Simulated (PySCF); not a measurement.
# H2Se (hydrogen selenide) at CCSD(T)/def2-TZVPPD

Aim: the vertical ionisation energy of H2Se (hydrogen selenide) at CCSD(T)/def2-TZVPPD, from 2 runs. Input form: a Python script.

The calculation is run with PySCF 2.14.0.

1 further run of the same task is left out (set aside as unsound or not needed).

**What is known from experiment.**

All values here are for gaseous H₂Se and are taken from reference works.

Infrared spectroscopy gives the three fundamentals of the ground state, X ¹A₁: the symmetric stretch ν₁ at 2344.5 cm⁻¹, the bend ν₂ at 1034.2 cm⁻¹ and the antisymmetric stretch ν₃ at 2357.8 cm⁻¹ [1]. The two stretches are thus only 13.3 cm⁻¹ apart. These are observed transitions, not harmonic wavenumbers. Anharmonicity places the stretches roughly 90 cm⁻¹, and the bend roughly 20 cm⁻¹, below the harmonic values that a static calculation yields.

Infrared and microwave spectroscopy together give the ground-state rotational constants A₀ = 8.1703 cm⁻¹, B₀ = 7.7272 cm⁻¹ and C₀ = 3.9013 cm⁻¹ [1]. They are averaged over the zero-point vibration, which makes C₀ slightly smaller than the constant of the equilibrium geometry. The same techniques give a ground-state H–Se–H angle of 91° [1].

Other compiled structural data agree closely with this angle, at 91.0° [3] and 90.6° [5]. The Se–H bond length is listed as 1.46 Å [3] and as 1.47 Å [4]; the longer figure is an old one, and the usual length is 1.46 Å. The compiled angles and lengths describe the geometry well enough for a general check, but they are not a fine test of a calculated structure.

Ultraviolet absorption shows a diffuse A–X band with its maximum at 1970 Å [1], or about 6.3 eV. This is the position of greatest absorption, not the origin of the electronic transition. Rydberg series in the ultraviolet converge to a first ionisation potential of 9.881 eV [1]. Another compiled value for the first ionisation energy is 9.892 ± 0.005 eV [2], higher by 0.011 eV, or about twice the quoted uncertainty.

For the electric dipole moment, a compiled value of 0.4 D [3] is old and coarse. It is well below the usual value of about 0.63 D and is a poor reference for a calculated moment.

Sources

[1] a printed reference work, on molecular constants of electronic states of triatomic hydrides
[2] a printed reference work, on ionisation energies of gas-phase atoms and small molecules
[3] a printed reference work, on dipole moments and bond data of small molecules
[4] a printed reference work, on XH stretching frequencies of simple hydrides
[5] a printed reference work, on bond lengths and angles of gas-phase molecules

The runs below aren't set against these values.

### Step 1. Starting point

H2Se: 3 atoms, total charge 0, spin state singlet. SMILES: `[SeH2]`. The shape is that of a PBE0-D4/def2-TZVP optimisation.

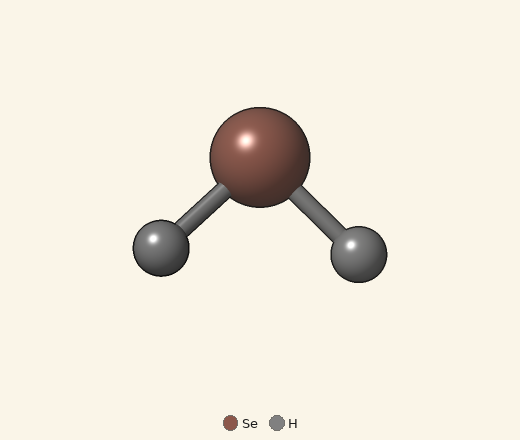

Viewed from a chosen angle; selenium brown, hydrogen grey.

### Step 2. The energy at CCSD(T)/def2-TZVPPD

File calc.py:

```python
# [SeH2]
from pyscf import gto, scf, cc

mol = gto.M(
    atom=[
    ('Se', (0.560660, -0.274700, 0.280190)),
    ('H', (0.045430, 1.091880, 0.143880)),
    ('H', (-0.606090, -0.817190, -0.424060)),
],
    basis='def2-tzvppd',
    max_memory=1860,
    spin=0,
    verbose=3,
)

calc0 = scf.RHF(mol)
calc0.conv_tol = 1e-10
calc0.kernel()
if not calc0.converged:
    calc0 = calc0.newton().run(calc0.mo_coeff, calc0.mo_occ)

mycc = cc.CCSD(calc0, frozen=9)
mycc.kernel()
e_t = mycc.ccsd_t()
e_final = mycc.e_tot + e_t
print('E = %.10f Eh' % e_final)
```

Started as:

```
$ OMP_NUM_THREADS=1 python calc.py
```

What it wrote:

```text
converged SCF energy = -2401.004857641
E(CCSD) = -2401.307270147283  E_corr = -0.3024125062878008
CCSD(T) correction = -0.00982330220753301
E = -2401.3170934495 Eh
```

It took 20 s on 1 thread of Arm Neoverse V1, shared host; peak memory 0.43 GiB.

### Step 3. The doublet cation, same level

File start.xyz:

```xyz
3
H2Se
Se     0.560660    -0.274700     0.280190
H      0.045430     1.091880     0.143880
H     -0.606090    -0.817190    -0.424060
```

File calc.py:

```python
from pyscf import gto, scf, cc

mol = gto.Mole()
mol.atom = 'start.xyz'
mol.basis = 'def2-tzvppd'
mol.max_memory = 1860
mol.verbose = 3
mol.spin = 1
mol.charge = 1
mol.build()

mf = scf.UHF(mol)
mf.conv_tol = 1e-10
mf.kernel()
if not mf.converged:
    mf = mf.newton().run(mf.mo_coeff, mf.mo_occ)

mycc = cc.CCSD(mf, frozen=9)
mycc.kernel()
e_t = mycc.ccsd_t()
energy = mycc.e_tot + e_t
print('E(%s) = %.9f' % ('CCSD(T)', energy))
```

Started as:

```
$ OMP_NUM_THREADS=1 python calc.py
```

What it wrote:

```text
converged SCF energy = -2400.68348580984  <S^2> = 0.76371574  2S+1 = 2.013669
E(UCCSD) = -2400.950357370304  E_corr = -0.2668715604683394
UCCSD(T) correction = -0.00764502542848848
E(CCSD(T)) = -2400.958002396
```

Run time: 1.8 min. Hardware: 1 thread of Arm Neoverse V1, shared host; peak memory 2 GiB.

### Step 4. Outcome

At CCSD(T)/def2-TZVPPD, 9 core orbitals frozen:

```
                                                                  quantity           value
                                                singlet H2Se: total energy  -2401.31709 Eh
                        singlet H2Se: dipole moment (Hartree–Fock density)          0.79 D
                         singlet H2Se: HOMO energy (Hartree–Fock orbitals)        -9.80 eV
                         singlet H2Se: LUMO energy (Hartree–Fock orbitals)         1.73 eV
                       singlet H2Se: HOMO–LUMO gap (Hartree–Fock orbitals)        11.53 eV
                 singlet H2Se: correlation energy (9 core orbitals frozen)      -312.2 mEh
                                              singlet H2Se: (T) correction       -9.82 mEh
                                               singlet H2Se: T1 diagnostic           0.008
                                              doublet cation: total energy  -2400.95800 Eh
doublet cation: HOMO energy (Hartree–Fock orbitals) (highest over α and β)       -20.29 eV
 doublet cation: LUMO energy (Hartree–Fock orbitals) (lowest over α and β)        -7.86 eV
               doublet cation: correlation energy (9 core orbitals frozen)      -274.5 mEh
                                            doublet cation: (T) correction       -7.65 mEh
                         doublet cation: ⟨S²⟩ of the reference determinant           0.764
                                             doublet cation: T1 diagnostic           0.009
                        vertical ionisation energy (to the doublet cation)        9.771 eV
```

In words: Removing an electron at fixed nuclei costs 9.77 eV (225 kcal/mol). Mulliken charges (singlet H2Se) of the mean-field density run from -0.08 on Se1 to +0.04 on H2; in a basis this large or diffuse they mean little. The triples (singlet H2Se) make up 3.1 % of the correlation energy. Mulliken charges (doublet cation) of the mean-field density run from +0.20 on H2 to +0.60 on Se1; in a basis this large or diffuse they mean little. The triples (doublet cation) make up 2.8 % of the correlation energy.
